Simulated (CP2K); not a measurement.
# GeH4 (germane): PBE0/def2-TZVP

What is the vertical singlet–triplet gap of GeH4 (germane) at PBE0/def2-TZVP? 

The results are computed with CP2K 2026.2.

2 further runs of the same task are left out: 2 that didn't finish.

**What is known from experiment.**

All the values below are taken from reference works and serve as general checks on a calculation rather than fine tests.

The Ge-H bond length of the tetrahedral molecule is given as 1.5251 Å, from infrared and Raman spectroscopy [2], and as 1.527 Å [1]. The two differ by about 0.002 Å, so either can serve as the reference for a computed geometry.

The fundamentals from vibrational spectroscopy are ν1 (a1) at 2106 cm⁻¹, ν2 (e) at 930.9 cm⁻¹, ν3 (t2) at 2113.6 cm⁻¹ and ν4 (t2) at 819.3 cm⁻¹ [3]. The antisymmetric stretch is also listed at 2114 cm⁻¹ [1]. In these older values the two stretches lie about 8 cm⁻¹ apart; later high-resolution work puts them closer still, within roughly 1 cm⁻¹, so their order is a poor test of a harmonic calculation. Against a static calculation, zero-point motion lengthens the bond by roughly 0.01 Å, and anharmonicity lowers the stretching fundamentals by roughly 80 cm⁻¹ from their harmonic values.

Soft X-ray absorption shows Ge 3p excitation lines at 124.7 and 129.7 eV [4]. These compare with energies of core-excited states, not with ground-state orbital energies.

The ⁷³Ge NMR shift is −283.7 ppm relative to Me4Ge [5], probably measured in the liquid or in solution rather than in the gas, so it is only a rough guide for the free molecule; a computed counterpart needs the shielding of both molecules at the same level of theory.

Two energies call for caution. The proton affinity, for formation of GeH5⁺, is 166.2 kcal/mol from work of 1980 [6]; it is tied to the scale of its time, and the later scale is higher. The first ionisation potential is listed as 11.33 eV [6], an old onset value well above the adiabatic threshold of about 10.5 eV from later photoionisation work, and it is not a sound reference for an adiabatic calculation.

Sources

[1] a printed reference work, on XH stretching frequencies of simple hydrides
[2] a printed reference work, on gas-phase molecular structures, bond lengths and angles
[3] a printed reference work, on vibrational frequencies of small polyatomic molecules
[4] a printed reference work, on synchrotron absorption and photoionization spectroscopy of molecules
[5] a printed reference work, on NMR chemical shifts of germanium, tin and lead
[6] a printed reference work, on gas-phase ion energetics and ionization potentials

The runs below aren't set against these values.

## Step 1: Starting point

GeH4 has 5 atoms, charge 0, and is taken as a singlet. SMILES: `[GeH4]`. Geometry: relaxed at PBE0-D4/def2-TZVP.

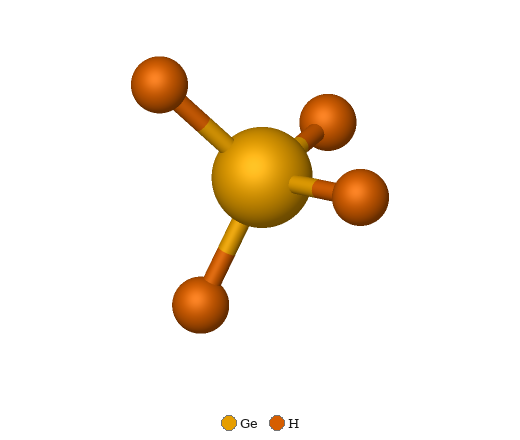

Viewed from a chosen angle; germanium amber, hydrogen orange.

## Step 2: The energy at PBE0/def2-TZVP

File molecule.inp:

```
&global
    project molecule
    run_type ENERGY
    print_level MEDIUM
&end

&force_eval
    method Quickstep
    &dft
        basis_set_file_name ./def2_tzvp.basis
        potential_file_name POTENTIAL
        &qs
            method GAPW
            eps_default 1.0E-10
        &end
        ! plane-wave cutoff in Ry
        &mgrid
            cutoff 280
            rel_cutoff 50
            ngrids 4
        &end
        &poisson
            periodic NONE
            poisson_solver MULTIPOLE
        &end
        &scf
            scf_guess ATOMIC
            eps_scf 1.0E-06
            max_scf 50
            &ot
                minimizer DIIS
                preconditioner FULL_ALL
            &end
            &outer_scf
                eps_scf 1.0E-06
                max_scf 5
            &end
        &end
        ! exchange and correlation
        &xc
            &xc_functional
                &hyb_gga_xc_pbeh
                &end
            &end
            ! exact exchange
            &hf
                fraction 0.25
                &screening
                    eps_schwarz 1.0E-10
                &end
                &memory
                    max_memory 1050
                &end
            &end
        &end
        ! extra output
        &print
            &moments
                periodic F
                reference COM
                max_moment 1
            &end
            &mo_cubes
                nlumo 5
                nhomo -1
                write_cube F
            &end
            &lowdin ON
            &end
            &hirshfeld OFF
            &end
        &end
    &end
    &subsys
        &cell
            abc 9.4 9.2 9.2
            periodic NONE
        &end
        &coord
            Ge     0.000100     0.000100     0.000000
            H      1.148100    -0.756300     0.680600
            H     -1.238800    -0.030000     0.904200
            H     -0.329200    -0.669100    -1.340600
            H      0.419800     1.455400    -0.244100
        &end
        &topology
            &center_coordinates
            &end
        &end
        &kind Ge
            basis_set def2-TZVP
            potential ALL
            lebedev_grid 194
            radial_grid 100
        &end
        &kind H
            basis_set def2-TZVP
            potential ALL
            lebedev_grid 194
            radial_grid 100
        &end
    &end
&end
```

On the command line:

```console
$ OMP_NUM_THREADS=1 cp2k.psmp molecule.inp > molecule.out
```

Standard output:

```text
CP2K| version string:                                       CP2K version 2026.2
[...]
 GLOBAL| Method name                                                        CP2K
[...]
 GLOBAL| Run type                                                         ENERGY
[...]
 DFT| Spin restricted Kohn-Sham (RKS) calculation                            RKS
 DFT| Multiplicity                                                             1
[...]
 DFT| Charge                                                                   0
[...]
 FUNCTIONAL| HYB_GGA_XC_PBEH:
[...]
 QS| Method:                                                                GAPW
[...]
 QS| Density cutoff [a.u.]:                                                140.0
[...]
 QS| Relative density cutoff [a.u.]:                                        25.0
[...]
                             - Atoms:                                          5
[...]
                             - Spherical basis functions:                     72
[...]
 Number of electrons:                                                         36
[...]
     1 OT DIIS     0.15E+00    5.6     0.81192448     -1994.0243319164 -1.99E+03
[...]
     7 OT DIIS     0.15E+00    1.2     0.00000020     -2079.1210682040  7.41E-10
  *** SCF run converged in     7 steps ***
[...]
  Overlap energy of the core charge distribution:               0.00002117152383
  Self energy of the core charge distribution:               -540.57720468075763
  Core Hamiltonian energy:                                  -1702.23414369677016
  Hartree energy:                                              92.96904781084200
  Exchange-correlation energy:                                 -9.57794232148231
  Hartree-Fock Exchange energy:                               -19.69570969308789
[...]
                     Mulliken Population Analysis
 #  Atom  Element  Kind  Atomic population                           Net charge
       1     Ge       1         31.986885                              0.013115
       2     H        2          1.003546                             -0.003546
       3     H        2          1.003354                             -0.003354
       4     H        2          1.003239                             -0.003239
       5     H        2          1.002975                             -0.002975
 # Total charge                             36.000000                 -0.000000
[...]
  Dipole moment [Debye]
    X= -0.9207526E-04 Y=  0.4202775E-02 Z= -0.2433755E-02  Total=      0.0048575
[...]
 HOMO - LUMO gap [eV] :   10.750864
 ENERGY| Total FORCE_EVAL ( QS ) energy [hartree]          -2079.121068204030053
[...]
```

Wall time 76 s (1 thread of Arm Neoverse V1, shared host); peak memory 0.56 GiB.

## Step 3: The triplet, same level

File mol.inp:

```
&GLOBAL
  PROJECT_NAME mol
  RUN_TYPE ENERGY
  PRINT_LEVEL MEDIUM
&END GLOBAL

&FORCE_EVAL
  METHOD QUICKSTEP
  &DFT
    BASIS_SET_FILE_NAME ./def2_tzvp.basis
    POTENTIAL_FILE_NAME POTENTIAL
    CHARGE 0
    MULTIPLICITY 3
    UKS T
    &QS
      METHOD GAPW
      EPS_DEFAULT 1.0E-10
    &END QS
    &MGRID
      CUTOFF 280
      REL_CUTOFF 50
      NGRIDS 4
    &END MGRID
    &POISSON
      PERIODIC NONE
      POISSON_SOLVER MULTIPOLE
    &END POISSON
    &SCF
      SCF_GUESS ATOMIC
      EPS_SCF 1.0E-06
      MAX_SCF 40
      &OT ON
        MINIMIZER DIIS
        PRECONDITIONER FULL_ALL
      &END OT
      &OUTER_SCF
        EPS_SCF 1.0E-06
        MAX_SCF 5
      &END OUTER_SCF
    &END SCF
    &XC
      &XC_FUNCTIONAL
        &HYB_GGA_XC_PBEH
        &END HYB_GGA_XC_PBEH
      &END XC_FUNCTIONAL
      &HF
        FRACTION 0.25
        &SCREENING
          EPS_SCHWARZ 1.0E-10
          SCREEN_ON_INITIAL_P F
        &END SCREENING
        &INTERACTION_POTENTIAL
          POTENTIAL_TYPE COULOMB
        &END INTERACTION_POTENTIAL
        &MEMORY
          MAX_MEMORY 1050
        &END MEMORY
      &END HF
    &END XC
    &PRINT
      &MOMENTS
        PERIODIC F
        REFERENCE COM
        MAX_MOMENT 1
      &END MOMENTS
      &MO_CUBES
        NLUMO 1
        NHOMO -1
        WRITE_CUBE F
      &END MO_CUBES
      &LOWDIN ON
      &END LOWDIN
      &HIRSHFELD OFF
      &END HIRSHFELD
      &MO_MOLDEN ON
        NDIGITS 8
        NLUMO 1
      &END MO_MOLDEN
    &END PRINT
  &END DFT
  &SUBSYS
    &CELL
      ABC [angstrom] 9.4 9.2 9.2
      PERIODIC NONE
    &END CELL
    &COORD
      Ge     4.745450     4.250550     4.818200
      H      5.893450     3.494150     5.498800
      H      3.506550     4.220450     5.722400
      H      4.416150     3.581350     3.477600
      H      5.165150     5.705850     4.574100
    &END COORD
    &KIND Ge
      BASIS_SET def2-TZVP
      POTENTIAL ALL
      LEBEDEV_GRID 194
      RADIAL_GRID 100
    &END KIND
    &KIND H
      BASIS_SET def2-TZVP
      POTENTIAL ALL
      LEBEDEV_GRID 194
      RADIAL_GRID 100
    &END KIND
  &END SUBSYS
&END FORCE_EVAL
```

On the command line:

```console
$ OMP_NUM_THREADS=1 cp2k.psmp -i mol.inp -o mol.out
```

Standard output, shortened:

```text
CP2K| version string:                                       CP2K version 2026.2
[...]
 GLOBAL| Method name                                                        CP2K
[...]
 GLOBAL| Run type                                                         ENERGY
[...]
 DFT| Spin unrestricted (spin-polarized) Kohn-Sham calculation               UKS
 DFT| Multiplicity                                                             3
[...]
 DFT| Charge                                                                   0
[...]
 FUNCTIONAL| HYB_GGA_XC_PBEH:
[...]
 QS| Method:                                                                GAPW
[...]
 QS| Density cutoff [a.u.]:                                                140.0
[...]
 QS| Relative density cutoff [a.u.]:                                        25.0
[...]
                             - Atoms:                                          5
[...]
                             - Spherical basis functions:                     72
[...]
 Number of electrons:                                                         19
[...]
     1 OT DIIS     0.15E+00    6.4     0.39253826     -1994.2024783583 -1.99E+03
[...]
    33 OT DIIS     0.15E+00    2.1     0.00000086     -2078.8197282904 -2.88E-09
  *** SCF run converged in    33 steps ***
[...]
  Overlap energy of the core charge distribution:               0.00002117152383
  Self energy of the core charge distribution:               -540.57720468075763
  Core Hamiltonian energy:                                  -1702.09065615859527
  Hartree energy:                                              93.10432895952631
  Exchange-correlation energy:                                 -9.57194537090003
  Hartree-Fock Exchange energy:                               -19.68321630779935
[...]
 WARNING : did not converge in ot_eigensolver
 number of iterations          299  exceeded maximum
 current gradient / target gradient   2.7759681045880193E-005  /    1.0000000000000001E-005
[...]
                     Mulliken Population Analysis
 #  Atom  Element  Kind  Atomic population (alpha,beta) Net charge  Spin moment
[...]
  Dipole moment [Debye]
    X=  0.5622452E+00 Y= -0.3730232E+00 Z=  0.3419898E+00  Total=      0.7564542
[...]
 HOMO - LUMO gap [eV] :    2.852423
 ENERGY| Total FORCE_EVAL ( QS ) energy [hartree]          -2078.819728290420699
[...]
```

Wall time 2.8 min (1 thread of Arm Neoverse V1, shared host); peak memory 0.67 GiB.

## Step 4: Results

Level: PBE0/def2-TZVP.

| quantity | value |
| --- | --- |
| singlet: total energy | -2079.12107 Eh |
| singlet: dipole moment | 0.00 D |
| singlet: HOMO energy | -9.66 eV |
| singlet: LUMO energy | 1.09 eV |
| singlet: HOMO–LUMO gap | 10.75 eV |
| triplet: total energy | -2078.81973 Eh |
| triplet: dipole moment | 0.76 D |
| triplet: HOMO energy (highest over α and β) | -1.98 eV |
| triplet: ⟨S²⟩ | 2.002 |
| vertical energy of the triplet above the singlet | 8.200 eV |

In words: At this shape the triplet lies 8.20 eV (791 kJ/mol) above the singlet.
